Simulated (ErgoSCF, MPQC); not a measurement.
# A workflow on GeH4 (SMILES [H][Ge]([H])([H])[H])

Wanted: a series of 9 runs (MP2/6-31G*, B3LYP/pcseg-1, UB3LYP/pcseg-1) of GeH4. The setting varied is the frozen core orbitals, subspace error. 

The calculation is run with MPQC 2.3.1, ErgoSCF 3.8.

6 further runs of the same task are left out: 6 set aside as unsound or not needed.

**Experimental background.**

All the values below are taken from reference works and serve as general checks on a calculation rather than fine tests.

The Ge-H bond length of the tetrahedral molecule is given as 1.5251 Å, from infrared and Raman spectroscopy [2], and as 1.527 Å [1]. The two differ by about 0.002 Å, so either can serve as the reference for a computed geometry.

The fundamentals from vibrational spectroscopy are ν1 (a1) at 2106 cm⁻¹, ν2 (e) at 930.9 cm⁻¹, ν3 (t2) at 2113.6 cm⁻¹ and ν4 (t2) at 819.3 cm⁻¹ [3]. The antisymmetric stretch is also listed at 2114 cm⁻¹ [1]. In these older values the two stretches lie about 8 cm⁻¹ apart; later high-resolution work puts them closer still, within roughly 1 cm⁻¹, so their order is a poor test of a harmonic calculation. Against a static calculation, zero-point motion lengthens the bond by roughly 0.01 Å, and anharmonicity lowers the stretching fundamentals by roughly 80 cm⁻¹ from their harmonic values.

Soft X-ray absorption shows Ge 3p excitation lines at 124.7 and 129.7 eV [4]. These compare with energies of core-excited states, not with ground-state orbital energies.

The ⁷³Ge NMR shift is −283.7 ppm relative to Me4Ge [5], probably measured in the liquid or in solution rather than in the gas, so it is only a rough guide for the free molecule; a computed counterpart needs the shielding of both molecules at the same level of theory.

Two energies call for caution. The proton affinity, for formation of GeH5⁺, is 166.2 kcal/mol from work of 1980 [6]; it is tied to the scale of its time, and the later scale is higher. The first ionisation potential is listed as 11.33 eV [6], an old onset value well above the adiabatic threshold of about 10.5 eV from later photoionisation work, and it is not a sound reference for an adiabatic calculation.

Sources

[1] a printed reference work, on XH stretching frequencies of simple hydrides
[2] a printed reference work, on gas-phase molecular structures, bond lengths and angles
[3] a printed reference work, on vibrational frequencies of small polyatomic molecules
[4] a printed reference work, on synchrotron absorption and photoionization spectroscopy of molecules
[5] a printed reference work, on NMR chemical shifts of germanium, tin and lead
[6] a printed reference work, on gas-phase ion energetics and ionization potentials

This is context; the session makes no direct comparison.

**1. The system as given**

The species is GeH4 (5 atoms), meant as a singlet with charge 0. As SMILES, `[H][Ge]([H])([H])[H]`. The shape comes from GFN2-xTB, which is rough for such elements, and wasn't checked as a minimum. The run starts from this shape.

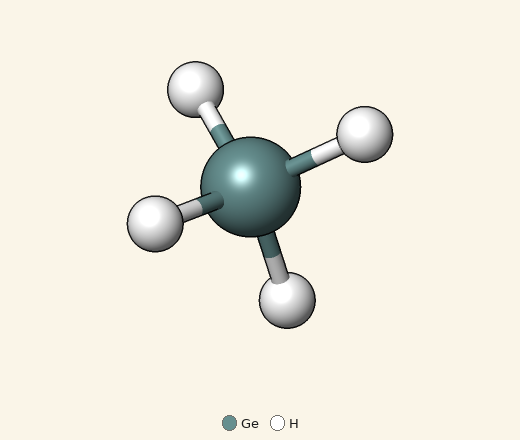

The structure, seen from a chosen angle (germanium teal, hydrogen white).

**2. A geometry optimisation at MP2/6-31G(d) (spherical functions, hessian update BFGS) (run 1)**

job.in reads:

```
molecule<Molecule>: (
    symmetry = c1
    unit = angstrom
    { atoms geometry } = {
        Ge [ 0.000120     0.000440    -0.000220 ]
        H  [ 0.011480    -0.018150     1.481920 ]
        H  [ 1.394900     0.010030    -0.503500 ]
        H  [ -0.707610     1.213950    -0.473620 ]
        H  [ -0.698890    -1.206270    -0.504580 ]
    }
)
basis<GaussianBasisSet>: (
    name = "6-31G*"
    molecule = $:molecule
    basisdir = "."
    puream = yes
)
mpqc: (
    checkpoint = no
    savestate = no
    restart = no
    do_energy = yes
    do_gradient = no
    optimize = yes
    coor<SymmMolecularCoor>: (
        molecule = $:molecule
        generator<IntCoorGen>: ( molecule = $:molecule )
    )
    mole<MBPT2>: (
        molecule = $:molecule
        basis = $:basis
        memory = 1000000000
        method = mp
        nfzc = 9
        coor = $..:coor
        reference<CLHF>: (
            molecule = $:molecule
            basis = $:basis
            total_charge = 0
            memory = 1000000000
            print_evals = yes
            maxiter = 70
            guess_wavefunction<ExtendedHuckelWfn>: (
                molecule = $:molecule
                total_charge = 0
                multiplicity = 1
                basis<GaussianBasisSet>: (
                    name = "STO-3G"
                    molecule = $:molecule
                )
            )
        )
    )
    opt<QNewtonOpt>: (
        function = $..:mole
        max_iterations = 40
        update<BFGSUpdate>: ()
        convergence<MolEnergyConvergence>: (
            cartesian = yes
            energy = $..:..:mole
        )
    )
)
```

The basis set 6-31G* is read from a file made from the Basis Set Exchange's data (not shown).

Launch:

```console
$ mpqc -o job.out job.in
```

Output:

```text
MPQC: Massively Parallel Quantum Chemistry
                                   Version 2.3.1

  Using IntegralV3 by default for molecular integrals evaluation

  IntCoorGen: generated 10 coordinates.
  Forming optimization coordinates:
    SymmMolecularCoor::form_variable_coordinates()
      expected 9 coordinates
      found 6 variable coordinates
      found 0 constant coordinates

  CLSCF::init: total charge = 0

  docc = [ 18 ]
  nbasis = 40

  Molecular formula H4Ge

  The following keywords in "job.in" were ignored:
    mpqc:mole:reference:guess_wavefunction:multiplicity

  MPQC options:
    matrixkit     = <ReplSCMatrixKit>
    restart       = no
    checkpoint    = no
    savestate     = no
    do_energy     = yes
    do_gradient   = no
    optimize      = yes
    write_pdb     = no
    print_mole    = yes
    print_timings = yes
  Using symmetric orthogonalization.
  n(basis):            40
  Maximum orthogonalization residual = 3.74827
  Minimum orthogonalization residual = 0.033322
  Using symmetric orthogonalization.
  n(basis):            40
  Maximum orthogonalization residual = 3.74827
  Minimum orthogonalization residual = 0.033322

  Entered memgrp based MP2 routine
  Static memory used per node:    34936 Bytes
  Minimum memory required:        285256 Bytes
  Batch size:                     9
   npass  rest  nbasis  nshell  nfuncmax
    1      0     40       20       5
   nocc   nvir   nfzc   nfzv
    18     22     9      0

  SCF::compute: energy accuracy = 1.0000000e-08

  nuclear repulsion energy =   46.9969542011

  integral intermediate storage = 277198 bytes
  integral cache = 999709682 bytes
  Projecting guess wavefunction into the present basis set
      Using symmetric orthogonalization.
      n(basis):            22
      Maximum orthogonalization residual = 1.97912
      Minimum orthogonalization residual = 0.257016
      docc = [ 18]
      socc = [ 0]

      Projecting the guess density.

        The number of electrons in the guess density = 36
        The number of electrons in the projected density = 35.8068

  Beginning iterations.  Basis is 6-31G*.
  iter     1 energy = -2073.5832799037 delta = 2.82736e-01
  iter     2 energy = -2077.1476355820 delta = 6.83683e-02
  iter     3 energy = -2077.3029735641 delta = 2.59750e-02
  iter     4 energy = -2077.3735868292 delta = 9.63042e-03
  iter     5 energy = -2077.3739432513 delta = 1.07142e-03
  iter     6 energy = -2077.3739480392 delta = 2.07089e-04
  iter     7 energy = -2077.3739480887 delta = 3.07928e-05
  iter     8 energy = -2077.3739480771 delta = 3.99027e-06
  iter     9 energy = -2077.3739480915 delta = 1.31278e-06
  iter    10 energy = -2077.3739480915 delta = 2.65245e-08

  A
        1 -405.23335    2.00000
        2  -52.17220    2.00000
        3  -46.26196    2.00000
[... 36 lines of this table left out ...]
       40    3.92088    0.00000

  HOMO is    18   A =  -0.476875
  LUMO is    19   A =   0.163907

  total scf energy = -2077.3739480915

  Size of global distributed array:       2073600 Bytes
  Beginning pass 1
  Begin loop over shells (erep, 1.+2. q.t.)
    working on shell pair (  0   0),  0.000% complete (0 of 210)
    working on shell pair (  6   0), 10.000% complete (21 of 210)
    working on shell pair (  8   6), 20.000% complete (42 of 210)
    working on shell pair ( 10   8), 30.000% complete (63 of 210)
    working on shell pair ( 12   6), 40.000% complete (84 of 210)
    working on shell pair ( 14   0), 50.000% complete (105 of 210)
    working on shell pair ( 15   6), 60.000% complete (126 of 210)
    working on shell pair ( 16  11), 70.000% complete (147 of 210)
    working on shell pair ( 17  15), 80.000% complete (168 of 210)
    working on shell pair ( 18  18), 90.000% complete (189 of 210)
  End of loop over shells
  Begin third q.t.
  End of third q.t.
  Begin fourth q.t.
  End of fourth q.t.
  Begin third and fourth q.b.t.
    working on shell pair (  0   0),  0.000% complete (0 of 210)
    working on shell pair (  6   0), 10.000% complete (21 of 210)
    working on shell pair (  8   6), 20.000% complete (42 of 210)
    working on shell pair ( 10   8), 30.000% complete (63 of 210)
    working on shell pair ( 12   6), 40.000% complete (84 of 210)
    working on shell pair ( 14   0), 50.000% complete (105 of 210)
    working on shell pair ( 15   6), 60.000% complete (126 of 210)
    working on shell pair ( 16  11), 70.000% complete (147 of 210)
    working on shell pair ( 17  15), 80.000% complete (168 of 210)
    working on shell pair ( 18  18), 90.000% complete (189 of 210)
  End of third and fourth q.b.t.
  Done with pass 1

  Largest first order coefficients (unique):
     1  -0.02273205 16   A 16   A -> 26   A 26   A (+-+-)
     2  -0.02255127 17   A 17   A -> 25   A 25   A (+-+-)
     3  -0.02173575 18   A 18   A -> 24   A 24   A (+-+-)
     4  -0.02048610 18   A 18   A -> 28   A 28   A (+-+-)
     5  -0.01944583 16   A 16   A -> 23   A 23   A (+-+-)
     6  -0.01932968 18   A 18   A -> 23   A 23   A (+-+-)
     7  -0.01906107 17   A 17   A -> 23   A 23   A (+-+-)
     8  -0.01865271 16   A 16   A -> 27   A 27   A (+-+-)
     9  -0.01773037 13   A 13   A -> 36   A 36   A (+-+-)
    10  -0.01773029 14   A 14   A -> 37   A 37   A (+-+-)

  RHF energy [au]:                   -2077.373948091510
  MP2 correlation energy [au]:         -0.250099213235
  MP2 energy [au]:                   -2077.624047304744

  D1(MP2)                =   0.01594991
  S2 matrix 1-norm       =   0.02134751
  S2 matrix inf-norm     =   0.03255996
  S2 diagnostic          =   0.00781969

[... 63 lines left out ...]
  nuclear repulsion energy =   46.1036819857
[... 8 lines left out ...]
  iter     1 energy = -2077.3760881513 delta = 2.84459e-01
  iter     2 energy = -2077.3774087353 delta = 2.55250e-03
  iter     3 energy = -2077.3774366504 delta = 3.86208e-04
  iter     4 energy = -2077.3774374872 delta = 8.45284e-05
  iter     5 energy = -2077.3774377522 delta = 3.90364e-05
  iter     6 energy = -2077.3774377492 delta = 8.10042e-06
  iter     7 energy = -2077.3774377492 delta = 6.70308e-07
  iter     8 energy = -2077.3774377493 delta = 9.65623e-08
  iter     9 energy = -2077.3774377493 delta = 1.35736e-08
[... 11 lines left out ...]
  total scf energy = -2077.3774377493
[... 117 lines left out ...]
  nuclear repulsion energy =   45.3486054312
[... 8 lines left out ...]
  iter     1 energy = -2077.3774072287 delta = 2.84318e-01
  iter     2 energy = -2077.3783721432 delta = 2.17857e-03
  iter     3 energy = -2077.3783931017 delta = 3.29710e-04
  iter     4 energy = -2077.3783936144 delta = 7.39264e-05
  iter     5 energy = -2077.3783938200 delta = 3.39720e-05
  iter     6 energy = -2077.3783938141 delta = 7.46100e-06
  iter     7 energy = -2077.3783938166 delta = 5.77896e-07
  iter     8 energy = -2077.3783938167 delta = 7.31348e-08
[... 11 lines left out ...]
  total scf energy = -2077.3783938167
[... 117 lines left out ...]
  nuclear repulsion energy =   45.2594328533
[... 8 lines left out ...]
  iter     1 energy = -2077.3783040742 delta = 2.84151e-01
  iter     2 energy = -2077.3783862630 delta = 2.63129e-04
  iter     3 energy = -2077.3783866154 delta = 3.61356e-05
  iter     4 energy = -2077.3783865922 delta = 9.47367e-06
  iter     5 energy = -2077.3783865974 delta = 2.55422e-06
  iter     6 energy = -2077.3783865978 delta = 1.54218e-06
  iter     7 energy = -2077.3783865948 delta = 5.84408e-08
[... 11 lines left out ...]
  total scf energy = -2077.3783865948
[... 117 lines left out ...]
  nuclear repulsion energy =   45.2538844167
[... 8 lines left out ...]
  iter     1 energy = -2077.3783158627 delta = 2.84133e-01
  iter     2 energy = -2077.3783852645 delta = 2.76343e-05
  iter     3 energy = -2077.3783853033 delta = 1.12163e-05
  iter     4 energy = -2077.3783853066 delta = 8.04246e-06
  iter     5 energy = -2077.3783853107 delta = 5.52934e-07
  iter     6 energy = -2077.3783853107 delta = 2.46610e-07
  iter     7 energy = -2077.3783853107 delta = 5.37953e-08
[... 11 lines left out ...]
  total scf energy = -2077.3783853107
[... 33 lines left out ...]
  Largest first order coefficients (unique):
     1  -0.02140120 16   A 16   A -> 26   A 26   A (+-+-)
     2  -0.02131446 17   A 17   A -> 25   A 25   A (+-+-)
     3  -0.02112392 18   A 18   A -> 24   A 24   A (+-+-)
     4  -0.02028312 18   A 18   A -> 28   A 28   A (+-+-)
     5  -0.01943707 16   A 16   A -> 27   A 27   A (+-+-)
     6  -0.01881955 17   A 17   A -> 23   A 23   A (+-+-)
     7  -0.01881362 16   A 16   A -> 23   A 23   A (+-+-)
     8  -0.01880965 18   A 18   A -> 23   A 23   A (+-+-)
     9  -0.01788951 13   A 13   A -> 36   A 36   A (+-+-)
    10  -0.01788943 14   A 14   A -> 37   A 37   A (+-+-)

  RHF energy [au]:                   -2077.378385310672
  MP2 correlation energy [au]:         -0.250308408824
  MP2 energy [au]:                   -2077.628693719496

  D1(MP2)                =   0.01570406
  S2 matrix 1-norm       =   0.01784204
  S2 matrix inf-norm     =   0.02991219
  S2 diagnostic          =   0.00777584

  Largest S2 values (unique determinants):
     1   0.01027274   18   A ->   19   A
     2   0.01024668   17   A ->   20   A
     3   0.01023446   16   A ->   21   A
     4   0.01011315   14   A ->   27   A
     5   0.01011232   13   A ->   28   A
     6  -0.00768008   12   A ->   31   A
     7   0.00711449   11   A ->   30   A
     8   0.00690489   10   A ->   29   A
     9  -0.00556648   15   A ->   23   A
    10   0.00554553   16   A ->   26   A

  D2(MP1) =   0.09738111

  CPHF: iter =  1 rms(P) = 0.0010498210 eps = 0.0000000100
  CPHF: iter =  2 rms(P) = 0.0002275033 eps = 0.0000000100
  CPHF: iter =  3 rms(P) = 0.0000142471 eps = 0.0000000100
  CPHF: iter =  4 rms(P) = 0.0000015225 eps = 0.0000000100
  CPHF: iter =  5 rms(P) = 0.0000001304 eps = 0.0000000100
  CPHF: iter =  6 rms(P) = 0.0000000078 eps = 0.0000000100

  Total MP2 gradient [au]:
       1  Ge   0.0000000155   0.0000175575  -0.0000160259
       2   H   0.0000580861   0.0000383754  -0.0000262150
       3   H   0.0000203258  -0.0000365530   0.0000686868
[... 4 lines of this table left out ...]
  Max Displacement :   0.0000370083   0.0001000000  yes
  Gradient*Displace:   0.0000000013   0.0001000000  yes

  All convergence criteria have been met.
  The optimization has converged.

  Value of the MolecularEnergy: -2077.6286937195

  MBPT2:
    Function Parameters:
      value_accuracy    = 3.559672e-07 (1.000000e-06) (computed)
      gradient_accuracy = 0.000000e+00 (6.582254e-07) (computed)
      hessian_accuracy  = 0.000000e+00 (1.000000e-04)

    Molecular Coordinates:
      IntMolecularCoor Parameters:
        update_bmat = no
        scale_bonds = 1
        scale_bends = 1
        scale_tors = 1
        scale_outs = 1
        symmetry_tolerance = 1.000000e-05
        simple_tolerance = 1.000000e-03
        coordinate_tolerance = 1.000000e-07
        have_fixed_values = 0
        max_update_steps = 100
        max_update_disp = 0.500000
        have_fixed_values = 0

      Molecular formula: H4Ge
      molecule<Molecule>: (
        symmetry = c1
        unit = "angstrom"
        {  n atoms                        geometry                     }={
           1    Ge [   -0.0000615743     0.0000067991    -0.0001835950]
           2     H [    0.0121565867    -0.0186056364     1.5393356217]
           3     H [    1.4482007080     0.0106641716    -0.5228404379]
           4     H [   -0.7345171744     1.2607611471    -0.4919697506]
           5     H [   -0.7257785461    -1.2528264815    -0.5243418381]
        }
      )
      Atomic Masses:
         73.92118    1.00783    1.00783    1.00783    1.00783

      Bonds:
        STRE       s1     1.53968    1    2         Ge-H
        STRE       s2     1.53972    1    3         Ge-H
        STRE       s3     1.53973    1    4         Ge-H
        STRE       s4     1.53980    1    5         Ge-H
      Bends:
        BEND       b1   109.39219    2    1    3      H-Ge-H
        BEND       b2   109.45382    2    1    4      H-Ge-H
        BEND       b3   109.54706    3    1    4      H-Ge-H
        BEND       b4   109.52843    2    1    5      H-Ge-H
        BEND       b5   109.47467    3    1    5      H-Ge-H
        BEND       b6   109.43119    4    1    5      H-Ge-H

      SymmMolecularCoor Parameters:
        change_coordinates = no
        transform_hessian = yes
        max_kappa2 = 10.000000

    Electronic basis:
      GaussianBasisSet:
        nbasis = 40
        nshell = 20
        nprim  = 59
        name = "6-31G*"
    Reference Wavefunction:
      Function Parameters:
        value_accuracy    = 3.559672e-09 (1.000000e-08) (computed)
        gradient_accuracy = 0.000000e+00 (1.000000e-06)
        hessian_accuracy  = 0.000000e+00 (1.000000e-04)

      Molecule:
        Molecular formula: H4Ge
        molecule<Molecule>: (
          symmetry = c1
          unit = "angstrom"
          {  n atoms                        geometry                     }={
             1    Ge [   -0.0000615743     0.0000067991    -0.0001835950]
             2     H [    0.0121565867    -0.0186056364     1.5393356217]
             3     H [    1.4482007080     0.0106641716    -0.5228404379]
             4     H [   -0.7345171744     1.2607611471    -0.4919697506]
             5     H [   -0.7257785461    -1.2528264815    -0.5243418381]
          }
        )
        Atomic Masses:
           73.92118    1.00783    1.00783    1.00783    1.00783

      Electronic basis:
        GaussianBasisSet:
          nbasis = 40
          nshell = 20
          nprim  = 59
          name = "6-31G*"
      SCF Parameters:
        maxiter = 70
        density_reset_frequency = 10
        level_shift = 0.000000

      CLSCF Parameters:
        charge = 0
        ndocc = 18
        docc = [ 18 ]

                                         CPU  Wall
mpqc:                                  26.18 26.26
  calc:                                26.16 26.25
    mp2-mem:                           26.14 26.22
      Laj:                              1.51  1.51
        make_gmat for Laj:              1.47  1.47
          gmat:                         1.47  1.47
      Pab and Wab:                      0.00  0.00
      Pkj and Wkj:                      1.62  1.62
        make_gmat for Wkj:              1.30  1.30
          gmat:                         1.30  1.30
      cphf:                             7.73  7.74
        gmat:                           7.73  7.73
      hcore contrib.:                   0.06  0.06
      mp2 passes:                       7.10  7.15
        1. q.b.t.:                      0.01  0.01
        2. q.b.t.:                      0.01  0.01
[... 5 lines of this table left out ...]
        Waj and Laj:                    0.01  0.01
        compute ecorr:                  0.00  0.00
        divide (ia|jb)'s:               0.00  0.00
        erep+1.qt+2.qt:                 3.04  3.04
      overlap contrib.:                 0.01  0.01
      sep 2PDM contrib.:                1.57  1.57
      vector:                           6.15  6.15
        density:                        0.00  0.00
[... 4 lines of this table left out ...]
          ao_gmat:                      5.90  5.90
          init pmax:                    0.00  0.00
          local data:                   0.00  0.00
          setup:                        0.00  0.00
          sum:                          0.00  0.00
          symm:                         0.01  0.01
  input:                                0.02  0.02
```

Run time: 26 s. Hardware: 1 thread of Arm Neoverse N1, shared host; peak memory 0.084 GiB.

The path in brief:

| step | energy from the first frame kept (eV) | largest force (eV/Å) |
| --- | --- | --- |
| 0 | 0.0000 | 1.1611 |
| 1 | -0.0965 | 0.5431 |
| 2 | -0.1261 | 0.0599 |
| 3 | -0.1264 | 0.0060 |
| 4 | -0.1264 | 0.0041 |

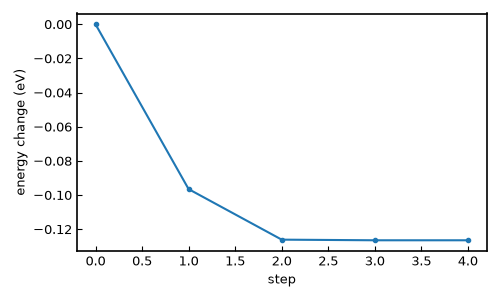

Energy along the run.

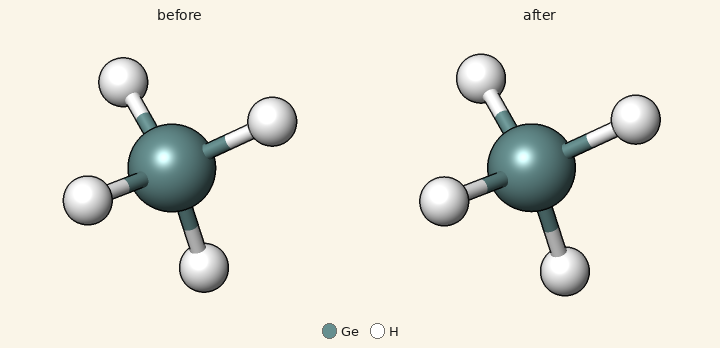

Before and after, at one scale.

After the run. Bond lengths: Ge1–H2 1.540 Å, Ge1–H3 1.540 Å, Ge1–H4 1.540 Å, Ge1–H5 1.540 Å. Angles: H2–Ge1–H3 109.4°, H2–Ge1–H4 109.5°, H2–Ge1–H5 109.5°, H3–Ge1–H4 109.5°, H3–Ge1–H5 109.5°, H4–Ge1–H5 109.4°.

(Part 1 of 3 ends here.)
